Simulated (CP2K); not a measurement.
**SbH3 (SMILES [SbH3]) at GFN2-xTB**

What is the vertical ionisation energy of SbH3 at GFN2-xTB? 

The results are computed with CP2K 2026.2.

**Experimental background.**

The values are for the gas and come from reference works. The best established concern the shape of the molecule, a threefold-symmetric pyramid with bond angles close to 90°. Microwave spectroscopy gives an Sb–H bond length of 1.704 Å and an H–Sb–H angle of 91.6° [6]. Other compiled bond lengths are 1.7073 ± 0.0025 Å [5] and, as an effective ground-state (r₀) length, 1.71 Å [4]. Other compiled angles are 91.5° [9] and 91.7° [8]. Among these values the lengths span 0.006 Å and the angles 0.2°. The compiled rotational constant is 2.94 cm⁻¹ [4]. It fits this geometry if it refers to rotation about an axis perpendicular to the threefold axis; the constant about the threefold axis itself would be near 2.8 cm⁻¹.

The four fundamentals are equally well placed. Infrared/Raman spectroscopy of the gas puts the symmetric Sb–H stretch ν₁ at 1891 cm⁻¹ and the degenerate stretch ν₃ at 1894 cm⁻¹, so the two nearly coincide [12]. The same source gives 782 cm⁻¹ for the symmetric deformation ν₂ and 831 cm⁻¹ for the degenerate deformation ν₄ [12]. The compiled values 781.5 and 830.9 cm⁻¹ [10] are the same to within rounding. In SbD₃, ν₄ falls to 593 cm⁻¹ [11], lower by a factor of about 1.4, as expected for a motion carried almost wholly by the light atoms.

The first ionisation energy is 9.54 ± 0.03 eV [7], and the ultraviolet absorption has a maximum at 197 nm [13], or about 6.3 eV. The bond dissociation energy for H₂Sb–H is given as 288.3 kJ/mol [13]; the source heads it as a well depth, but it appears to be a dissociation enthalpy near 298 K. Against a static calculation, anharmonicity places the observed stretching fundamentals some 70 cm⁻¹ below the harmonic wavenumbers, and zero-point energy places the H₂Sb–H dissociation energy at 0 K roughly 20 kJ/mol below the well depth; the enthalpy at 298 K lies roughly 6 kJ/mol above the 0 K value.

The electric dipole moment is small. A compiled value of 0.116 D goes back to work of 1951 [15], and the 0.12 D given elsewhere [14] agrees with it to two figures.

The nuclear quadrupole coupling constants e²Qq are also old, from work of 1955. For SbH₃ they are 458.7 ± 0.8 MHz for ¹²¹Sb and 586.0 ± 0.8 MHz for ¹²³Sb [15]. For SbD₃ they are 465.4 ± 0.8 and 592.8 ± 0.8 MHz [15]. Deuteration thus raises the constant by nearly 7 MHz for either nucleus, well beyond the quoted uncertainties. In both species the ¹²³Sb constant is larger by rather more than a quarter, in keeping with the larger quadrupole moment of that nucleus.

The least settled quantity here is the enthalpy of formation of the gas from the elements. The compiled values of 34.681 kcal/mol at 298.15 K [1] and 145.11 kJ/mol [3] are the same figure in different units. Another compiled value at 298.15 K is 34 kcal/mol [2], lower by about 0.7 kcal/mol, which is more than rounding explains.

Sources

[1] a printed reference work, on standard thermochemical properties of inorganic compounds
[2] a printed reference work, on standard thermodynamic data of elements and inorganic compounds
[3] a printed reference work, on standard thermodynamic data of inorganic and small organic substances
[4] a printed reference work, on rotational constants and geometries of four-atomic molecules
[5] a printed reference work, on bonding and structure of organoarsenic and organoantimony compounds
[6] a printed reference work, on gas-phase molecular structures of inorganic molecules
[7] a printed reference work, on ionisation energies of gas-phase atoms and small molecules
[8] a printed reference work, on bond lengths and angles of gas-phase molecules
[9] a printed reference work, on XH stretching frequencies of simple hydrides
[10] a printed reference work, on vibrational frequencies and rotational constants of small molecules
[11] a printed reference work, on vibrational frequencies of pyramidal XH3 molecules
[12] a printed reference work, on spectroscopy and analysis of organoarsenic and related compounds
[13] a printed reference work, on structure and properties of AH3 type molecules
[14] a printed reference work, on dielectric and dipole properties of inorganic substances
[15] a printed reference work, on properties of arsenic, antimony and bismuth trihydrides

The runs below aren't set against these values.

**1. The system as given**

SbH3: 4 atoms, total charge 0, spin state singlet. As SMILES, `[SbH3]`. The coordinates come from a PBE0-D4/def2-TZVP relaxation.

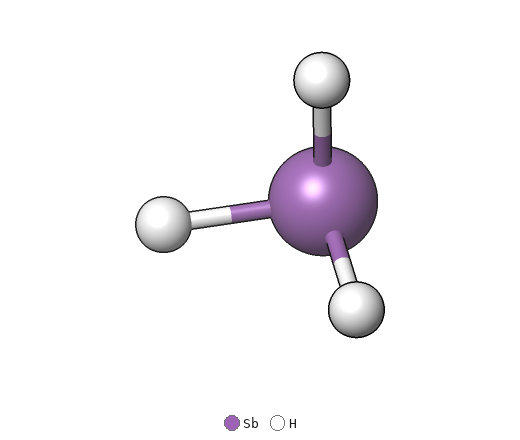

Viewed from a chosen angle; antimony purple, hydrogen white.

**2. The energy at GFN2-xTB**

The input, molecule.inp:

```
&GLOBAL
   PROJECT molecule
   RUN_TYPE ENERGY
   PRINT_LEVEL MEDIUM
&END

&FORCE_EVAL
   METHOD QS
   &DFT
      CHARGE 0
      MULTIPLICITY 1
      ! Quickstep
      &QS
         METHOD XTB
         EPS_DEFAULT 1.0E-10
         &XTB
            GFN_TYPE TBLITE
            &TBLITE
               METHOD GFN2
            &END
            CHECK_ATOMIC_CHARGES F
         &END
      &END
      ! isolated system
      &POISSON
         PERIODIC NONE
         POISSON_SOLVER ANALYTIC
      &END
      ! self-consistent field
      &SCF
         SCF_GUESS ATOMIC
         EPS_SCF 1.0E-07
         MAX_SCF 150
         ADDED_MOS 2
         &DIAGONALIZATION
            ALGORITHM STANDARD
         &END
         &MIXING
            METHOD DIRECT_P_MIXING
            ALPHA 0.4
         &END
         &SMEAR ON
            METHOD FERMI_DIRAC
            ELECTRONIC_TEMPERATURE [K] 300
         &END
      &END
      &PRINT
         &MOMENTS
            PERIODIC F
            REFERENCE COM
            MAX_MOMENT 1
         &END
         &MO ON
            ENERGIES T
            OCCUPATION_NUMBERS T
            NDIGITS 6
            &EACH
               QS_SCF 0
            &END
            ADD_LAST NUMERIC
         &END
         &HIRSHFELD OFF
         &END
      &END
   &END
   &SUBSYS
      &CELL
         ABC [angstrom] 13.9 14.2 13.9
         PERIODIC NONE
      &END
      &COORD
         Sb     0.456300    -0.309800    -0.464500
         H      0.843900     0.072200     1.153900
         H     -1.039100    -0.984400     0.008900
         H     -0.261000     1.221900    -0.698300
      &END
      &TOPOLOGY
         &CENTER_COORDINATES
         &END
      &END
   &END
&END
```

Launch:

```sh
$ OMP_NUM_THREADS=1 cp2k.psmp -i molecule.inp > molecule.out 2>&1
```

What it wrote:

```text
CP2K| version string:                                       CP2K version 2026.2
[...]
 GLOBAL| Method name                                                        CP2K
[...]
 GLOBAL| Run type                                                         ENERGY
[...]
                             - Atoms:                                          4
[...]
                             - Spherical basis functions:                     12
[...]
 Number of electrons:                                                          8
[...]
  *** SCF run converged in    12 steps ***
[...]
  Fermi energy:                                                -0.24222955219698
[...]
 TB_DIPOLE| Moment [Debye]          0.68893228      -0.46765778      -0.70137695
 TB_DIPOLE| Derivative [a.u.]       0.00000000       0.00000000       0.00000000
[...]
 ENERGY| Total FORCE_EVAL ( QS ) energy [hartree]             -3.705064463441217
[...]
```

It took 0.26 s on 1 thread of Arm Neoverse V1, shared host.

**3. The doublet cation, same level**

The input, run.inp:

```
&GLOBAL
  PROJECT_NAME run
  RUN_TYPE ENERGY
  PRINT_LEVEL MEDIUM
&END GLOBAL

&FORCE_EVAL
  METHOD Quickstep
  &DFT
    CHARGE 1
    MULTIPLICITY 2
    LSD T
    &QS
      METHOD XTB
      EPS_DEFAULT 1.0E-10
      &XTB
        GFN_TYPE TBLITE
        &TBLITE
          METHOD GFN2
        &END TBLITE
        CHECK_ATOMIC_CHARGES F
      &END XTB
    &END QS
    &POISSON
      PERIODIC NONE
      POISSON_SOLVER ANALYTIC
    &END POISSON
    &SCF
      SCF_GUESS ATOMIC
      EPS_SCF 1.0E-07
      MAX_SCF 150
      ADDED_MOS 2
      &DIAGONALIZATION
        ALGORITHM STANDARD
      &END DIAGONALIZATION
      &MIXING
        METHOD DIRECT_P_MIXING
        ALPHA 0.4
      &END MIXING
      &SMEAR ON
        METHOD FERMI_DIRAC
        ELECTRONIC_TEMPERATURE [K] 300
        FIXED_MAGNETIC_MOMENT 1.0
      &END SMEAR
    &END SCF
    &PRINT
      &MOMENTS
        PERIODIC F
        REFERENCE COM
        MAX_MOMENT 1
      &END MOMENTS
      &MO ON
        ENERGIES T
        OCCUPATION_NUMBERS T
        NDIGITS 6
        &EACH
          QS_SCF 0
        &END EACH
        ADD_LAST NUMERIC
      &END MO
      &HIRSHFELD OFF
      &END HIRSHFELD
    &END PRINT
  &END DFT
  &SUBSYS
    &CELL
      ABC [angstrom] 13.9 14.2 13.9
      PERIODIC NONE
    &END CELL
    &COORD
      Sb     0.456300    -0.309800    -0.464500
      H      0.843900     0.072200     1.153900
      H     -1.039100    -0.984400     0.008900
      H     -0.261000     1.221900    -0.698300
    &END COORD
    &TOPOLOGY
      &CENTER_COORDINATES
      &END CENTER_COORDINATES
    &END TOPOLOGY
  &END SUBSYS
&END FORCE_EVAL
```

Launch:

```sh
$ OMP_NUM_THREADS=1 cp2k.psmp run.inp > run.out
```

What it wrote:

```text
CP2K| version string:                                       CP2K version 2026.2
[...]
 GLOBAL| Method name                                                        CP2K
[...]
 GLOBAL| Run type                                                         ENERGY
[...]
                             - Atoms:                                          4
[...]
                             - Spherical basis functions:                     12
[...]
 Number of electrons:                                                          4
[...]
  *** SCF run converged in    14 steps ***
[...]
  Fermi energy:                                                -0.58784846281787
[...]
 TB_DIPOLE| Moment [Debye]         -1.22455238       0.83141481       1.24657747
 TB_DIPOLE| Derivative [a.u.]       0.00000000       0.00000000       0.00000000
[...]
 ENERGY| Total FORCE_EVAL ( QS ) energy [hartree]             -3.195518149707790
[...]
```

Wall time 0.28 s (1 thread of Arm Neoverse V1, shared host).

**4. Outcome**

At GFN2-xTB:

| quantity | value |
| --- | --- |
| singlet SbH3: total energy | -3.70506 Eh |
| singlet SbH3: dipole moment (from atomic charges alone) | 1.09 D |
| singlet SbH3: HOMO energy | -10.36 eV |
| singlet SbH3: LUMO energy | -5.66 eV |
| singlet SbH3: HOMO–LUMO gap | 4.70 eV |
| singlet SbH3: dispersion energy | -3.43 kJ/mol |
| doublet cation: total energy | -3.19552 Eh |
| doublet cation: HOMO energy (highest over α and β) | -17.88 eV |
| doublet cation: LUMO energy (lowest over α and β) | -17.45 eV |
| doublet cation: dispersion energy | -1.65 kJ/mol |
| vertical ionisation energy (to the doublet cation) | 13.865 eV |

**Reading.** Removing an electron at fixed nuclei costs 13.87 eV (320 kcal/mol). xTB total energies overstate such differences by several eV unless an empirical shift is taken off; none is applied here. The dipole (singlet SbH3) comes from point charges on the atoms alone, without atomic dipoles, so it is partial.
